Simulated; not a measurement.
# One shape, several levels: GeCl2 (germanium dichloride)

Wanted: a comparison of 5 runs (HF/STO-3G, HF/def2-SVP, B2PLYP/3-21G, B3LYP/6-31G*, PBE0/def2-SVP) of GeCl2 (germanium dichloride). 

The results are computed with an electronic-structure code.

12 further runs of the same task are left out: 3 for a known fault of the program, 4 that didn't finish, 5 set aside as unsound or not needed. Runs told in other sessions of the task aren't counted.

**Experimental background.**

The values below come from reference works and concern the single bent molecule, in the gas except where a matrix is named.

Gas electron diffraction gives a Ge–Cl bond length of 2.183 Å and a Cl–Ge–Cl angle of 100.3° [2]. Both are thermal averages. Vibrational averaging makes the diffraction distance longer than the equilibrium distance r_e, by roughly 0.01 Å here, so it does not allow a direct test of r_e at the level of thousandths of an ångström.

For the ¹A₁ ground state in the gas, the symmetric stretch ν₁ is 391 cm⁻¹ and the bend ν₂ is 159 cm⁻¹ [3]. Raman spectra of the molecule isolated in solid N₂ at 5 K give ν₁ = 390 cm⁻¹ and ν₃ = 362 cm⁻¹ [4]. The ν₃ value thus belongs to a molecule perturbed by its host and is a looser guide to the free one.

The origin T₀₀ of the transition from ¹A₁ to the triplet ³B₁ lies at 22315.0 cm⁻¹ [3]. It connects vibrational ground levels, so its counterpart is an adiabatic singlet–triplet separation with zero-point energies included, not a vertical excitation.

The enthalpy of formation of the gas from the elements at 298 K is −171 ± 5 kJ/mol [1], which allows a check on energies only to within that margin.

Sources

[1] a printed reference work, on enthalpies of formation of free radicals
[2] a printed reference work, on gas-phase molecular structures, bond lengths and angles
[3] a printed reference work, on spectroscopy of triatomic heavy carbene analogs
[4] a printed reference work, on Raman vibrational frequencies of matrix-isolated small molecules

This is context; the session makes no direct comparison.

## Step 1: The structure to begin with

GeCl2 has 3 atoms, charge 0, and is taken as a singlet. SMILES: `Cl[Ge]Cl`. Geometry: relaxed at PBE0-D4/def2-TZVP.

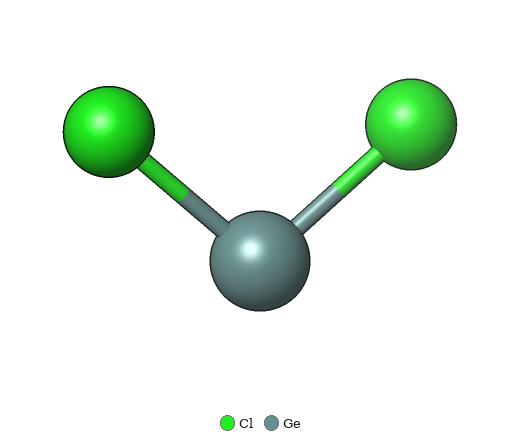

The structure, seen from a chosen angle (chlorine green, germanium teal).

## Step 2: Energy and forces at HF/STO-3G (run 1)

run.yaml

```yaml
crystal:
  periodic: [false, false, false]
  atoms:
    - symbol: Cl
      position_ang: [-0.065420, -1.681680, 0.422740]
    - symbol: Ge
      position_ang: [-0.421210, 0.067170, -0.832020]
    - symbol: Cl
      position_ang: [0.486630, 1.614500, 0.409270]
basis:
  gaussian: {orbitals: STO-3G}
hamiltonian: {xc: hf}
output: {forces: true, orbitals: {seedname: orbitals}}
accuracy: high
```

Command:

```console
$ dft run run.yaml --threads 1 --pin off --max-ram 3480MiB --events-out events.jsonl --progress --plain --runs-dir runs
```

What it wrote:

```text
Warning: RAYON_NUM_THREADS=1 ignored (pool sized by the plan → 1); use --threads N
Functional definition: HF
  name "HF"
  exchange = exact_x
  correlation = 0
565 factors; integrals over basis functions are off by at most 8.5e-9 eV
mean field evaluation 1: about -80571.2395 eV, gradient 1.5e1 eV
mean field evaluation 2: about -80571.2906 eV, gradient 1.5e1 eV
mean field evaluation 4: about -80572.9799 eV, gradient 7.7e-1 eV
mean field evaluation 8: about -80572.9856 eV, gradient 4.9e-6 eV
mean field -80572.98563422 eV, -2961.0026077265 hartree, gradient 9.6e-8 eV, S^2 0.000000; 0 other end points of the search recorded, 0 dependent functions left out
the calculation of the forces begins
reference -80572.98563422 eV, -2961.0026077265 hartree; 33, 33 occupied and 3, 3 virtual orbitals, 565 factors
Total energy: -80572.98563422 eV, -2961.0026077265 hartree
Atom 0 at    -0.065420    -1.681680     0.422740 Å, force     0.009384     0.585061    -0.172799 eV/Å
Atom 1 at    -0.421210     0.067170    -0.832020 Å, force     0.172186    -0.028224     0.340368 eV/Å
Atom 2 at     0.486630     1.614500     0.409270 Å, force    -0.181570    -0.556837    -0.167569 eV/Å
Dipole moment:    -0.279371     0.044603    -0.551858 e Å
```

Run time: 1.4 s. Hardware: 1 thread of Intel Xeon Platinum 8488C (Sapphire Rapids), shared host; peak memory 0.11 GiB.

## Step 3: Energy and gradient at HF/def2-SVP (run 2)

input.yaml

```yaml
crystal:
  periodic: [false, false, false]
  atoms:
    - {symbol: Cl, position_ang: [-0.065420, -1.681680, 0.422740]}
    - {symbol: Ge, position_ang: [-0.421210, 0.067170, -0.832020]}
    - {symbol: Cl, position_ang: [0.486630, 1.614500, 0.409270]}
basis:
  gaussian: {orbitals: def2-SVP}
hamiltonian: {xc: hf}
accuracy: high
output: {forces: true, orbitals: {seedname: orbitals}}
```

Command:

```console
$ dft run input.yaml --threads 1 --pin off --max-ram 3480MiB --events-out events.jsonl --progress --plain --runs-dir runs
```

What it wrote, shortened:

```text
Warning: RAYON_NUM_THREADS=1 ignored (pool sized by the plan → 1); use --threads N
Functional definition: HF
  name "HF"
[...]
1212 factors; integrals over basis functions are off by at most 4.1e-9 eV
[...]
mean field -81468.11382966 eV, -2993.8979621690 hartree, gradient 2.0e-8 eV, S^2 0.000000; 0 other end points of the search recorded, 0 dependent functions left out
[...]
reference -81468.11382966 eV, -2993.8979621690 hartree; 33, 33 occupied and 35, 35 virtual orbitals, 1212 factors
Total energy: -81468.11382966 eV, -2993.8979621690 hartree
Atom 0 at    -0.065420    -1.681680     0.422740 Å, force     0.024775    -0.137330     0.092446 eV/Å
Atom 1 at    -0.421210     0.067170    -0.832020 Å, force    -0.093439     0.014203    -0.184342 eV/Å
Atom 2 at     0.486630     1.614500     0.409270 Å, force     0.068664     0.123127     0.091896 eV/Å
Dipole moment:    -0.207773     0.033207    -0.410439 e Å
```

Wall time 2.2 s (1 thread of Intel Xeon Platinum 8488C (Sapphire Rapids), shared host); peak memory 0.18 GiB.

Runs 3 to 4 aren't shown in full; the table further down has their settings and results.

## Step 4: Energy and gradient at PBE0/def2-SVP (run 5)

in.yaml

```yaml
crystal:
  periodic: [false, false, false]
  atoms:
    - {symbol: Cl, position_ang: [-0.065420, -1.681680, 0.422740]}
    - {symbol: Ge, position_ang: [-0.421210, 0.067170, -0.832020]}
    - {symbol: Cl, position_ang: [0.486630, 1.614500, 0.409270]}
basis:
  gaussian:
    orbitals: def2-SVP
hamiltonian:
  xc: {name: PBE0}
accuracy: high
output: {forces: true, orbitals: {seedname: orbitals}}
```

Command:

```console
$ dft run in.yaml --threads 1 --pin off --max-ram 3480MiB --events-out events.jsonl --progress --plain --runs-dir runs
```

What it wrote, shortened:

```text
Warning: RAYON_NUM_THREADS=1 ignored (pool sized by the plan → 1); use --threads N
Functional definition: PBE0
  name "PBE0"
[...]
1212 factors; integrals over basis functions are off by at most 4.1e-9 eV
[...]
mean field -81535.50837288 eV, -2996.3746659507 hartree, gradient 1.9e-8 eV, S^2 0.000000; 0 other end points of the search recorded, 0 dependent functions left out
[...]
reference -81535.50837446 eV, -2996.3746660089 hartree; 33, 33 occupied and 35, 35 virtual orbitals, 1212 factors
Total energy: -81535.50837446 eV, -2996.3746660089 hartree
Atom 0 at    -0.065420    -1.681680     0.422740 Å, force     0.019304    -0.134082     0.080864 eV/Å
Atom 1 at    -0.421210     0.067170    -0.832020 Å, force    -0.081715     0.012346    -0.161187 eV/Å
Atom 2 at     0.486630     1.614500     0.409270 Å, force     0.062411     0.121736     0.080324 eV/Å
Dipole moment:    -0.177657     0.028396    -0.350947 e Å
```

It took 5.7 s on 1 thread of Intel Xeon Platinum 8488C (Sapphire Rapids), shared host; peak memory 0.21 GiB.

## Step 5: All runs side by side

```csv
run,level,frozen core orbitals,energy (Eh),dipole moment (D),HOMO energy (eV),LUMO energy (eV),wall time
1,HF/STO-3G,–,-2961.002608,2.98,-8.28,2.78,1.4 s
2,HF/def2-SVP,–,-2993.897962,2.22,-10.40,0.06,2.2 s
3,B2PLYP/3-21G,19,-2982.241970,2.91,-9.17,-2.35,7.2 s
4,B3LYP/6-31G* (spherical functions),–,-2997.240659,2.11,-7.95,-3.33,6.9 s
5,PBE0/def2-SVP,–,-2996.374666,1.89,-7.98,-2.96,5.7 s
```

## Step 6: Outcome

| quantity | value |
| --- | --- |
| run 5: total energy | -2996.37467 Eh |
| run 5: dipole moment | 1.89 D |
| run 5: HOMO energy | -7.98 eV |
| run 5: LUMO energy | -2.96 eV |
| run 5: HOMO–LUMO gap | 5.02 eV |
| run 5: largest force on an atom | 0.181 eV/Å |

**Reading.** The dipole moment (its size) runs from 1.89 D (PBE0/def2-SVP) to 2.98 D (HF/STO-3G). The two ends differ in method and basis. The HOMO–LUMO gap runs from 4.62 eV (B3LYP/6-31G*) to 11.06 eV (HF/STO-3G). Totals of different functionals can't be ranked against each other. In run 1 the basis is minimal, so the values are rough. All runs together took 23 s, the longest 7.2 s.
